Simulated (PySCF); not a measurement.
# One shape, several levels: triplet GeF2

Aim: a comparison of 6 runs (UHF/3-21G, UB3LYP/def2-TZVPP, UM06-2X/def2-TZVPP, UPBE0/def2-TZVPP, USVWN5/def2-TZVPP, UTPSS/def2-TZVPP) of triplet GeF2. The job is set up through a Python script.

Program for the calculation: PySCF 2.14.0.

3 further runs of the same task are left out: 3 set aside as unsound or not needed.

**What is known from experiment.**

Gas-phase and matrix data for the germanium difluoride molecule, GeF₂

All values here are compiled in reference works and describe the single GeF₂ molecule, not the solid difluoride. The structure is the best established part. Microwave spectroscopy of the gas gives an equilibrium Ge–F bond length of 1.7321 Å [3] and an equilibrium F–Ge–F angle of 97.17° [3] or 97.15° [4]. Being equilibrium parameters, they can be set directly beside a computed energy minimum. The electric dipole moment of the gas-phase molecule is 2.61 D [2].

The electronic origin T₀₀ of the lowest-lying ³B₁ state, measured from the ¹A₁ ground state by electronic spectroscopy of the gas, is 30582.7 cm⁻¹ [5]. It connects the vibrational ground levels of the two states and is neither a vertical excitation energy nor a difference between potential minima.

For the molecule held in a matrix, two sets of stretching wavenumbers are compiled. One places the symmetric stretch ν₁ at 692 cm⁻¹ and the antisymmetric stretch ν₃ at 663 cm⁻¹ [6]; the other has 685 and 655 cm⁻¹ [7]. The sets differ by 7 to 8 cm⁻¹, but in both the symmetric stretch is the higher of the two. The bend ν₂ is given as 263 cm⁻¹ [7], a value that may come from gas-phase work rather than from a matrix. Anharmonicity lowers the observed stretching fundamentals by roughly 1% relative to computed harmonic wavenumbers.

The enthalpy of formation of the gas from the elements at 298 K is −574 ± 20 kJ/mol [1]. An uncertainty of that size, about 0.2 eV per molecule, allows only a coarse check on computed energies.

Sources

[1] a printed reference work, on enthalpies of formation of free radicals
[2] a printed reference work, on electric dipole moments of small molecules
[3] a printed reference work, on gas-phase molecular structures, bond lengths and angles
[4] a printed reference work, on gas-phase structures of small inorganic molecules
[5] a printed reference work, on spectroscopy of triatomic heavy carbene analogs
[6] a printed reference work, on vibrational frequencies of triatomic metal halide molecules
[7] a printed reference work, on vibrational frequencies of triatomic metal halides

The runs below aren't set against these values.

## 1. The molecule

The species is GeF2 (3 atoms), meant as a triplet with charge 0. As SMILES of the parent species, `[F][Ge][F]`. The shape is that of a PBE0-D4/def2-TZVP optimisation. That shape belongs to the parent species and isn't relaxed for this state.

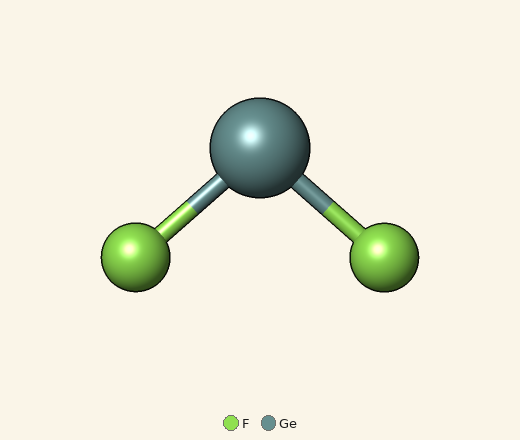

Viewed from a chosen angle; fluorine green, germanium teal.

## 2. A single-point energy at UHF/3-21G (run 1)

The input, run.py:

```python
from pyscf import gto

mol = gto.M(
    atom='F -0.675900 -1.101800 -0.497500; Ge 0.637500 -0.295200 0.320200; F 0.027600 1.332100 0.164100',
    verbose=3,
    basis='3-21g',
    max_memory=1860,
    spin=2,
)

myscf = mol.UHF()
myscf.conv_tol = 1e-10
myscf.kernel()
if not myscf.converged:
    myscf = myscf.newton().run(myscf.mo_coeff, myscf.mo_occ)

e_final = myscf.e_tot
print('E(%s) = %.9f' % ('HF', e_final))
```

The run is started by

```bash
$ OMP_NUM_THREADS=1 python run.py
```

Standard output:

```text
WARN: HOMO -0.0602569858697541 >= LUMO -0.370993464933389

converged SCF energy = -2263.12567532318  <S^2> = 2.0058235  2S+1 = 3.0038798
E(HF) = -2263.125675323
```

Run time: 0.89 s. Hardware: 1 thread of Arm Neoverse V1, shared host; peak memory 0.12 GiB.

## 3. The energy at UB3LYP/def2-TZVPP (run 2)

The input, input.py:

```python
from pyscf import gto, dft

mol = gto.M(
    atom='''
F     -1.277266    -2.082100    -0.940139
Ge     1.204700    -0.557847     0.605090
F      0.052156     2.517304     0.310104
''',
    spin=2,
    basis='def2-tzvpp',
    charge=0,
    max_memory=1860,
    unit='bohr',
    verbose=3,
)

mf = dft.UKS(mol, xc='b3lyp')
mf.grids.level = 5
mf.conv_tol = 1e-10
mf.kernel()
if not mf.converged:
    mf = mf.newton().run(mf.mo_coeff, mf.mo_occ)

e_final = mf.e_tot
print(f'total energy: {e_final:.8f} hartree')
```

The run is started by

```bash
$ OMP_NUM_THREADS=1 python input.py
```

Standard output:

```text
WARN: HOMO -0.0926702624920992 >= LUMO -0.303968673763798

WARN: HOMO -0.197107017128891 >= LUMO -0.240552930859438

WARN: HOMO -0.189879900358335 >= LUMO -0.272562763916937

WARN: HOMO -0.18806374541645 >= LUMO -0.257268080687155

WARN: HOMO -0.190448025513376 >= LUMO -0.254279968100271

WARN: HOMO -0.189212990333843 >= LUMO -0.252039698027168

WARN: HOMO -0.189272260417901 >= LUMO -0.251971461529536

WARN: HOMO -0.189319640887135 >= LUMO -0.251997858591224

WARN: HOMO -0.189346834558584 >= LUMO -0.25201061207769

WARN: HOMO -0.189333589763415 >= LUMO -0.251997641532817

WARN: HOMO -0.189336054900743 >= LUMO -0.252003264817681

WARN: HOMO -0.189334996186417 >= LUMO -0.252002302951098

WARN: HOMO -0.189335465615372 >= LUMO -0.252002574669795

converged SCF energy = -2276.77094192296  <S^2> = 2.0029706  2S+1 = 3.0019798
total energy: -2276.77094192 hartree
```

Wall time 29 s (1 thread of Arm Neoverse V1, shared host); peak memory 0.59 GiB.

Runs 3 to 5 aren't shown in full; the table further down has their settings and results.

## 4. The energy at UTPSS/def2-TZVPP (run 6)

The input, input.xyz:

```xyz
3
F2Ge
F     -0.675900    -1.101800    -0.497500
Ge     0.637500    -0.295200     0.320200
F      0.027600     1.332100     0.164100
```

The input, run.py:

```python
from pyscf import gto, dft

mol = gto.M(
    atom='input.xyz',
    verbose=3,
    max_memory=1860,
    spin=2,
    basis='def2-tzvpp',
)

myscf = dft.UKS(mol)
myscf.xc = 'tpss'
myscf.grids.level = 5
myscf.conv_tol = 1e-10
myscf.kernel()
if not myscf.converged:
    myscf = myscf.newton().run(myscf.mo_coeff, myscf.mo_occ)

etot = myscf.e_tot
print('E(%s) = %.9f' % ('TPSS', etot))
```

The run is started by

```bash
$ OMP_NUM_THREADS=1 python run.py
```

Standard output:

```text
WARN: HOMO -0.10186415718681 >= LUMO -0.287268599883603

WARN: HOMO -0.14808553725403 >= LUMO -0.178999060610593

WARN: HOMO -0.155537358076067 >= LUMO -0.277053416453846

WARN: HOMO -0.157525495755991 >= LUMO -0.266963603551027

WARN: HOMO -0.164179856941459 >= LUMO -0.268617688087268

WARN: HOMO -0.160637401527829 >= LUMO -0.263118591102042

WARN: HOMO -0.161252387167409 >= LUMO -0.263601384212805

WARN: HOMO -0.161288989935912 >= LUMO -0.263615418477883

WARN: HOMO -0.16130348057316 >= LUMO -0.263608960841481

WARN: HOMO -0.161283377493781 >= LUMO -0.263592136390599

WARN: HOMO -0.161285537648375 >= LUMO -0.263596392956536

WARN: HOMO -0.161284165957305 >= LUMO -0.263595478125261

WARN: HOMO -0.161284339849608 >= LUMO -0.263595628140408

converged SCF energy = -2276.71404497789  <S^2> = 2.0023568  2S+1 = 3.0015708
E(TPSS) = -2276.714044978
```

Run time: 61 s. Hardware: 1 thread of Arm Neoverse V1, shared host; peak memory 0.63 GiB.

## 5. All runs side by side

| run | level | integration grid | energy (Eh) | dipole moment (D) | HOMO energy (eV) | ⟨S²⟩ | wall time |
| --- | --- | --- | --- | --- | --- | --- | --- |
| 1 | UHF/3-21G | – | -2263.125675 | 4.28 | -7.83 | 2.006 | 0.89 s |
| 2 | UB3LYP/def2-TZVPP | 5 | -2276.770942 | 2.55 | -5.15 | 2.003 | 29 s |
| 3 | UM06-2X/def2-TZVPP | 5 | -2276.673619 | 2.88 | -6.51 | 2.005 | 67 s |
| 4 | UPBE0/def2-TZVPP | 5 | -2276.276018 | 2.61 | -5.50 | 2.003 | 29 s |
| 5 | USVWN5/def2-TZVPP | 5 | -2272.320982 | 2.26 | -4.29 | 2.001 | 17 s |
| 6 | UTPSS/def2-TZVPP | 5 | -2276.714045 | 2.31 | -4.39 | 2.002 | 61 s |

## 6. Outcome

| quantity | value |
| --- | --- |
| run 6: total energy | -2276.71404 Eh |
| run 6: dipole moment | 2.31 D |
| run 6: HOMO energy (highest over α and β) | -4.39 eV |
| run 6: ⟨S²⟩ | 2.002 |

What this shows: The dipole moment (its size) runs from 2.26 D (USVWN5/def2-TZVPP) to 4.28 D (UHF/3-21G). The two ends differ in method and basis. Totals of different functionals can't be ranked against each other. All runs together took 3.4 min, the longest 67 s.
